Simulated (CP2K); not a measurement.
# KI (Potassium Iodide): revPBE-D3(BJ)/TZV2P-MOLOPT-PBE-GTH (core potential)

What is the vertical singlet–triplet gap of KI (Potassium Iodide) at revPBE-D3(BJ)/TZV2P-MOLOPT-PBE-GTH (core potential)? 

Program for the calculation: CP2K 2026.2.

3 further runs of the same task are left out: 2 that didn't finish, 1 set aside as unsound or not needed.

**What is known from experiment.**

The equilibrium K–I distance is 5.7596 a₀ (about 3.0 Å) in a reference compilation [2]; as an equilibrium value, it compares directly with the minimum of a calculated potential curve. Other compiled values are a dipole moment of 10.82 D [3] and an electron affinity of 0.728 ± 0.01 eV [1].

The compiled bond energy is 326 kJ/mol [5]. Spin-orbit coupling lowers the ground level of the free iodine atom by about 0.3 eV, so a calculation that omits it overestimates the energy of dissociation into neutral atoms by about 30 kJ/mol. The enthalpy of formation of the gas from the elements at 298 K is −29.8 kcal/mol, an older compiled value [6].

For dissociation into K⁺ and I⁻, two compiled well depths disagree: 4.601 eV [4] and 0.1622 a.u., or about 4.4 eV [2]. The first is preferable, because the bond energy above, combined with the ionisation energy of potassium and the electron affinity of iodine, leads to about 4.7 eV. The second is an old value, a few percent too low.

Two further values are doubtful. The appearance potential of KI⁺ from the vapour, 8.2 ± 0.3 eV [7], lies about 1 eV above later ionisation energies. The ¹²⁷I quadrupole coupling, 60 MHz in magnitude [8], is an old, rough figure and probably too small.

Sources

[1] a printed reference work, on electron affinities of molecules and radicals
[2] a printed reference work, on semiempirical potential curves for alkali halide diatomics
[3] a printed reference work, on molecular shape, bond polarity and dipole moments
[4] a printed reference work, on ionic bond model for alkali halide molecules
[5] a printed reference work, on melting points, boiling points and bond dissociation energies
[6] a printed reference work, on thermodynamic tables of gaseous halides and elements
[7] a printed reference work, on appearance potentials of alkali halide vapours
[8] a printed reference work, on nuclear quadrupole coupling in diatomic halides

This is context; the session makes no direct comparison.

### Step 1. The structure to begin with

KI: 2 atoms, total charge 0, spin state singlet. SMILES: `[K][I]`. The bond length is the measured one.

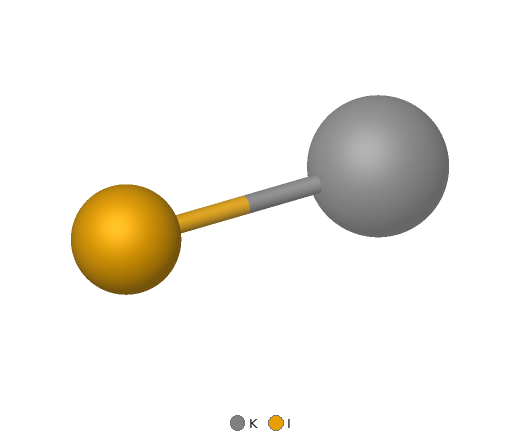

Viewed from a chosen angle; potassium grey, iodine amber.

### Step 2. The energy at revPBE-D3(BJ)/TZV2P-MOLOPT-PBE-GTH (core potential)

mol.inp

```
&GLOBAL
  PROJECT mol
  RUN_TYPE ENERGY
  PRINT_LEVEL MEDIUM
&END GLOBAL

&FORCE_EVAL
  METHOD QUICKSTEP
  &DFT
    BASIS_SET_FILE_NAME BASIS_MOLOPT_UZH
    POTENTIAL_FILE_NAME POTENTIAL_UZH
    CHARGE 0
    MULTIPLICITY 1
    &QS
      METHOD GPW
      EPS_DEFAULT 1.0E-10
    &END QS
    ! real-space grids
    &MGRID
      CUTOFF 400
      REL_CUTOFF 50
      NGRIDS 4
    &END MGRID
    ! no periodic images
    &POISSON
      PERIODIC NONE
      POISSON_SOLVER MULTIPOLE
    &END POISSON
    &SCF
      SCF_GUESS ATOMIC
      EPS_SCF 1.0E-06
      MAX_SCF 30
      &OT ON
        MINIMIZER DIIS
        PRECONDITIONER FULL_SINGLE_INVERSE
      &END OT
      &OUTER_SCF
        EPS_SCF 1.0E-06
        MAX_SCF 8
      &END OUTER_SCF
    &END SCF
    &XC
      &XC_FUNCTIONAL
        &PBE
          PARAMETRIZATION REVPBE
        &END PBE
      &END XC_FUNCTIONAL
      &VDW_POTENTIAL
        POTENTIAL_TYPE PAIR_POTENTIAL
        &PAIR_POTENTIAL
          TYPE DFTD3(BJ)
          PARAMETER_FILE_NAME dftd3.dat
          REFERENCE_FUNCTIONAL revPBE
          R_CUTOFF 15
        &END PAIR_POTENTIAL
      &END VDW_POTENTIAL
    &END XC
    ! extra output
    &PRINT
      &MOMENTS
        PERIODIC F
        REFERENCE COM
        MAX_MOMENT 1
      &END MOMENTS
      &MO_CUBES
        NLUMO 1
        NHOMO -1
        WRITE_CUBE F
      &END MO_CUBES
      &HIRSHFELD OFF
      &END HIRSHFELD
    &END PRINT
  &END DFT
  ! structure
  &SUBSYS
    ! box in angstrom
    &CELL
      ABC [angstrom] 9.4 9.4 12.4
      PERIODIC NONE
    &END CELL
    &COORD
      K      0.000000     0.000000     0.000000
      I      0.000000     0.000000     3.047844
    &END COORD
    &TOPOLOGY
      &CENTER_COORDINATES
      &END CENTER_COORDINATES
    &END TOPOLOGY
    &KIND K
      BASIS_SET TZV2P-MOLOPT-PBE-GTH-q9
      POTENTIAL GTH-PBE-q9
    &END KIND
    &KIND I
      BASIS_SET TZV2P-MOLOPT-PBE-GTH-q7
      POTENTIAL GTH-PBE-q7
    &END KIND
  &END SUBSYS
&END FORCE_EVAL
```

Started as:

```bash
$ OMP_NUM_THREADS=1 cp2k.psmp -i mol.inp > mol.out 2>&1
```

The log of the run:

```text
CP2K| version string:                                       CP2K version 2026.2
 CP2K| Input file name                                                   mol.inp

 GLOBAL| Basis set file name                                    BASIS_MOLOPT_UZH
 GLOBAL| Potential file name                                       POTENTIAL_UZH
 GLOBAL| Coordinate file name                                      __STD_INPUT__
 GLOBAL| Method name                                                        CP2K
 GLOBAL| Project name                                                        mol
 GLOBAL| Run type                                                         ENERGY
 GLOBAL| FFT library                                                       FFTW3
 GLOBAL| Diagonalization library                                       ScaLAPACK
 GLOBAL| Global print level                                               MEDIUM
 GLOBAL| Total number of message passing processes                             1
 GLOBAL| Number of threads for this process                                    1
 GLOBAL| CPU model name                                                  UNKNOWN

 CELL| Volume [angstrom^3]:                                          1095.664000
 CELL| Vector a [angstrom]:       9.400     0.000     0.000   |a| =     9.400000
 CELL| Vector b [angstrom]:       0.000     9.400     0.000   |b| =     9.400000
 CELL| Vector c [angstrom]:       0.000     0.000    12.400   |c| =    12.400000
 CELL| Angle (b,c), alpha [degree]:                                    90.000000
 CELL| Angle (a,c), beta  [degree]:                                    90.000000
 CELL| Angle (a,b), gamma [degree]:                                    90.000000
 CELL| Numerically orthorhombic:                                             YES
 CELL| Periodicity                                                          NONE

 GENERATE|  Preliminary Number of Bonds generated:                             0
 GENERATE|  Achieved consistency in connectivity generation.

 PW_GRID| Information for grid number                                          1
 PW_GRID| Cutoff [a.u.]                                                     20.7
 PW_GRID| spherical cutoff:                                                   NO
 PW_GRID|   Bounds   1              0      49                Points:          50
 PW_GRID|   Bounds   2              0      49                Points:          50
 PW_GRID|   Bounds   3              0      49                Points:          50
 PW_GRID| Volume element (a.u.^3)  0.5915E-01     Volume (a.u.^3)      7393.9073
 PW_GRID| Grid span                                                    HALFSPACE

 DFT| Spin restricted Kohn-Sham (RKS) calculation                            RKS
 DFT| Multiplicity                                                             1
 DFT| Number of spin states                                                    1
 DFT| Charge                                                                   0
 DFT| Self-interaction correction (SIC)                                       NO
 DFT| Cutoffs: density                                              1.000000E-10
 DFT|          gradient                                             1.000000E-10
 DFT|          tau                                                  1.000000E-10
 DFT|          cutoff_smoothing_range                               0.000000E+00
 DFT| XC density smoothing                                                  NONE
 DFT| XC derivatives                                                          PW

 FUNCTIONAL| PBE:

 vdW POTENTIAL|                                                   Pair Potential
 vdW POTENTIAL|          DFT-D3 (Version 3.1)
 vdW POTENTIAL|          Potential Form: S. Grimme et al, JCP 132: 154104 (2010)
 vdW POTENTIAL|          BJ Damping: S. Grimme et al, JCC 32: 1456 (2011)
 vdW POTENTIAL|          Cutoff Radius [Bohr]:                             28.35
 vdW POTENTIAL|          s6 Scaling Factor:                               1.0000
 vdW POTENTIAL|          a1 Damping Factor:                               0.5238
 vdW POTENTIAL|          s8 Scaling Factor:                               2.3550
 vdW POTENTIAL|          a2 Damping Factor:                               3.5016
 vdW POTENTIAL|          Cutoff for CN calculation:                   0.1000E-05

 QS| Method:                                                                 GPW
 QS| Density plane wave grid type                        NON-SPHERICAL FULLSPACE
 QS| Number of grid levels:                                                    4
 QS| Density cutoff [a.u.]:                                                200.0
 QS| Multi grid cutoff [a.u.]: 1) grid level                               200.0
 QS|                           2) grid level                                66.7
 QS|                           3) grid level                                22.2
 QS|                           4) grid level                                 7.4
 QS| Grid level progression factor:                                          3.0
 QS| Relative density cutoff [a.u.]:                                        25.0
 QS| Interaction thresholds: eps_pgf_orb:                                1.0E-05
 QS|                         eps_filter_matrix:                          0.0E+00
 QS|                         eps_core_charge:                            1.0E-12
 QS|                         eps_rho_gspace:                             1.0E-10
 QS|                         eps_rho_rspace:                             1.0E-10
 QS|                         eps_gvg_rspace:                             1.0E-05
 QS|                         eps_ppl:                                    1.0E-02
[... 131 lines left out ...]
  Step     Update method      Time    Convergence         Total energy    Change
[... 1 line left out ...]
  Decoupling Energy:                                               0.0011196366
[... 1 line left out ...]
  Decoupling Energy:                                               0.0004039408
[... 1 line left out ...]
  Decoupling Energy:                                               0.0008141944
[... 1 line left out ...]
  Decoupling Energy:                                               0.0007862042
[... 1 line left out ...]
  Decoupling Energy:                                               0.0000105343
[... 1 line left out ...]
  Decoupling Energy:                                               0.0004484936
[... 1 line left out ...]
  Decoupling Energy:                                               0.0007834597
[... 1 line left out ...]
  Decoupling Energy:                                               0.0002441364
[... 1 line left out ...]
  Decoupling Energy:                                               0.0002392729
[... 1 line left out ...]
  Decoupling Energy:                                               0.0001818069
[... 1 line left out ...]
  Decoupling Energy:                                               0.0000407472
[... 1 line left out ...]
  Decoupling Energy:                                               0.0006713756
[... 1 line left out ...]
  Decoupling Energy:                                               0.0007705293
[... 1 line left out ...]
  Decoupling Energy:                                               0.0007609969
[... 1 line left out ...]
  Decoupling Energy:                                               0.0008155384
[... 1 line left out ...]
  Decoupling Energy:                                               0.0008245210
[... 1 line left out ...]
  Decoupling Energy:                                               0.0008125761
[... 1 line left out ...]
  Decoupling Energy:                                               0.0007932491
[... 1 line left out ...]
  Decoupling Energy:                                               0.0007796425
[... 1 line left out ...]
  Decoupling Energy:                                               0.0007678590
[... 1 line left out ...]
  Decoupling Energy:                                               0.0007628408
[... 1 line left out ...]
  Decoupling Energy:                                               0.0007626507
[... 1 line left out ...]
  Decoupling Energy:                                               0.0007622654
[... 1 line left out ...]
  Decoupling Energy:                                               0.0007609267
[... 1 line left out ...]
  Decoupling Energy:                                               0.0007604239
[... 1 line left out ...]
  Decoupling Energy:                                               0.0007602525
[... 1 line left out ...]
  Decoupling Energy:                                               0.0007604184
[... 1 line left out ...]
  Decoupling Energy:                                               0.0007605619
[... 1 line left out ...]
  Decoupling Energy:                                               0.0007609248
[... 1 line left out ...]
  Decoupling Energy:                                               0.0007610878
[... 11 lines left out ...]
  Core Hamiltonian energy:                                     19.03318611599961
  Hartree energy:                                              32.89808074006547
  Exchange-correlation energy:                                 -6.67105763207460
  Dispersion energy:                                           -0.00195679250080
[... 1 line left out ...]
  Total energy:                                               -39.82829048509736

  outer SCF iter =    1 RMS gradient =   0.24E-04 energy =        -39.8282904851

  ----------------------------------- OT ---------------------------------------
  Minimizer      : DIIS                : direct inversion
                                         in the iterative subspace
                                         using   7 DIIS vectors
                                         safer DIIS on
  Preconditioner : FULL_SINGLE_INVERSE : inversion of
                                         H + eS - 2*(Sc)(c^T*H*c+const)(Sc)^T
  Precond_solver : DEFAULT
  stepsize       :    0.08000000                  energy_gap     :    0.08000000
  eps_taylor     :   0.10000E-15                  max_taylor     :             4
  ----------------------------------- OT ---------------------------------------

  Step     Update method      Time    Convergence         Total energy    Change
  ------------------------------------------------------------------------------
  Decoupling Energy:                                               0.0007612094
     1 OT DIIS     0.80E-01    3.4     0.00003814       -39.8282905483 -6.32E-08
  Decoupling Energy:                                               0.0007612207
     2 OT DIIS     0.80E-01    1.8     0.00002724       -39.8282905887 -4.04E-08
  Decoupling Energy:                                               0.0007612571
     3 OT DIIS     0.80E-01    1.9     0.00001772       -39.8282906218 -3.32E-08
  Decoupling Energy:                                               0.0007612821
     4 OT DIIS     0.80E-01    2.0     0.00000623       -39.8282906330 -1.12E-08
  Decoupling Energy:                                               0.0007612891
     5 OT DIIS     0.80E-01    2.1     0.00000293       -39.8282906340 -9.76E-10
  Decoupling Energy:                                               0.0007612950
     6 OT DIIS     0.80E-01    2.1     0.00000200       -39.8282906341 -1.25E-10
  Decoupling Energy:                                               0.0007612963
     7 OT DIIS     0.80E-01    2.1     0.00000104       -39.8282906341 -3.95E-11
  Decoupling Energy:                                               0.0007612969
     8 OT DIIS     0.80E-01    1.7     0.00000051       -39.8282906342 -2.28E-11

  *** SCF run converged in     8 steps ***

  Electronic density on regular grids:        -16.0000000006       -0.0000000006
  Core density on regular grids:               15.9999999980       -0.0000000020
  Total charge density on r-space grids:       -0.0000000026
  Total charge density g-space grids:          -0.0000000026

  Overlap energy of the core charge distribution:               0.00000000000000
  Self energy of the core charge distribution:                -85.08654291658704
  Core Hamiltonian energy:                                     19.03313790815363
  Hartree energy:                                              32.89811476967778
  Exchange-correlation energy:                                 -6.67104360290527
  Dispersion energy:                                           -0.00195679250080

  Total energy:                                               -39.82829063416170

  outer SCF iter =    2 RMS gradient =   0.51E-06 energy =        -39.8282906342
  outer SCF loop converged in   2 iterations or   38 steps

 !-----------------------------------------------------------------------------!
                     Mulliken Population Analysis

 #  Atom  Element  Kind  Atomic population                           Net charge
       1     K        1          8.333242                              0.666758
       2     I        2          7.666758                             -0.666758
 # Total charge                             16.000000                  0.000000

 !-----------------------------------------------------------------------------!

 ELECTRIC/MAGNETIC MOMENTS
  Reference Point [Bohr]              8.88171282      8.88171282     13.23955245
  Charges
    Electronic=    -16.00000000    Core=    16.00000000    Total=     0.00000000
  Dipoles are based on the traditional operator.
  Dipole moment [Debye]
    X=  0.1853016E-05 Y=  0.1618381E-05 Z= -0.1046414E+02  Total=     10.4641370

  Eigenvalues of the occupied subspace spin            1
 ---------------------------------------------
      -1.30903778     -0.70291517     -0.70291517     -0.69999269
      -0.52195218     -0.17345601     -0.16048113     -0.16048113
 Fermi Energy [eV] :   -4.366914

  Using OT eigensolver for additional unoccupied orbitals spin            1
  Lowest Eigenvalues of the unoccupied subspace spin            1
 -----------------------------------------------------
 OT| Eigensolver reached convergence in 71 iterations
      -0.06961759

 HOMO - LUMO gap [eV] :    2.472523

 ENERGY| Total FORCE_EVAL ( QS ) energy [hartree]            -39.828290634161704

 MEMORY| Estimated peak process memory [MiB]                                 878

 -------------------------------------------------------------------------------
 ----                             MULTIGRID INFO                            ----
 -------------------------------------------------------------------------------
 count for grid        1:           6495          cutoff [a.u.]          200.00
 count for grid        2:          15336          cutoff [a.u.]           66.67
 count for grid        3:           7253          cutoff [a.u.]           22.22
 count for grid        4:           3752          cutoff [a.u.]            7.41
 total gridlevel count  :          32836

 -------------------------------------------------------------------------------
 -                                                                             -
 -                                T I M I N G                                  -
 -                                                                             -
 -------------------------------------------------------------------------------
 SUBROUTINE                       CALLS  ASD         SELF TIME        TOTAL TIME
                                MAXIMUM       AVERAGE  MAXIMUM  AVERAGE  MAXIMUM
 CP2K                                 1  1.0    0.130    0.130   67.329   67.329
 qs_energies                          1  2.0    0.000    0.000   66.687   66.687
 scf_env_do_scf                       1  3.0    0.000    0.000   65.957   65.957
 scf_env_do_scf_inner_loop           38  4.0    0.004    0.004   62.981   62.981
 qs_ks_update_qs_env                 40  5.0    0.000    0.000   57.264   57.264
 rebuild_ks_matrix                   38  6.0    0.000    0.000   57.262   57.262
 qs_ks_build_kohn_sham_matrix        38  7.0    0.005    0.005   57.262   57.262
 qs_vxc_create                       38  8.0    0.001    0.001   46.945   46.945
 xc_vxc_pw_create                    38  9.0    0.428    0.428   46.944   46.944
 fft_wrap_pw1pw2                    652 10.3    0.014    0.014   38.358   38.358
 fft_wrap_pw1pw2_200                421 11.8    4.530    4.530   37.038   37.038
 xc_rho_set_and_dset_create          38 10.0    0.286    0.286   29.529   29.529
 xc_pw_derive                       228 11.0    0.003    0.003   22.202   22.202
 xc_functional_eval                  38 11.0    0.000    0.000   20.772   20.772
 pbe_lda_eval                        38 12.0   20.771   20.771   20.771   20.771
 -------------------------------------------------------------------------------

 -------------------------------------------------------------------------------
```

Wall time 68 s (1 thread of Arm Neoverse V1, shared host); peak memory 0.89 GiB.

[end of part 1 of 2]
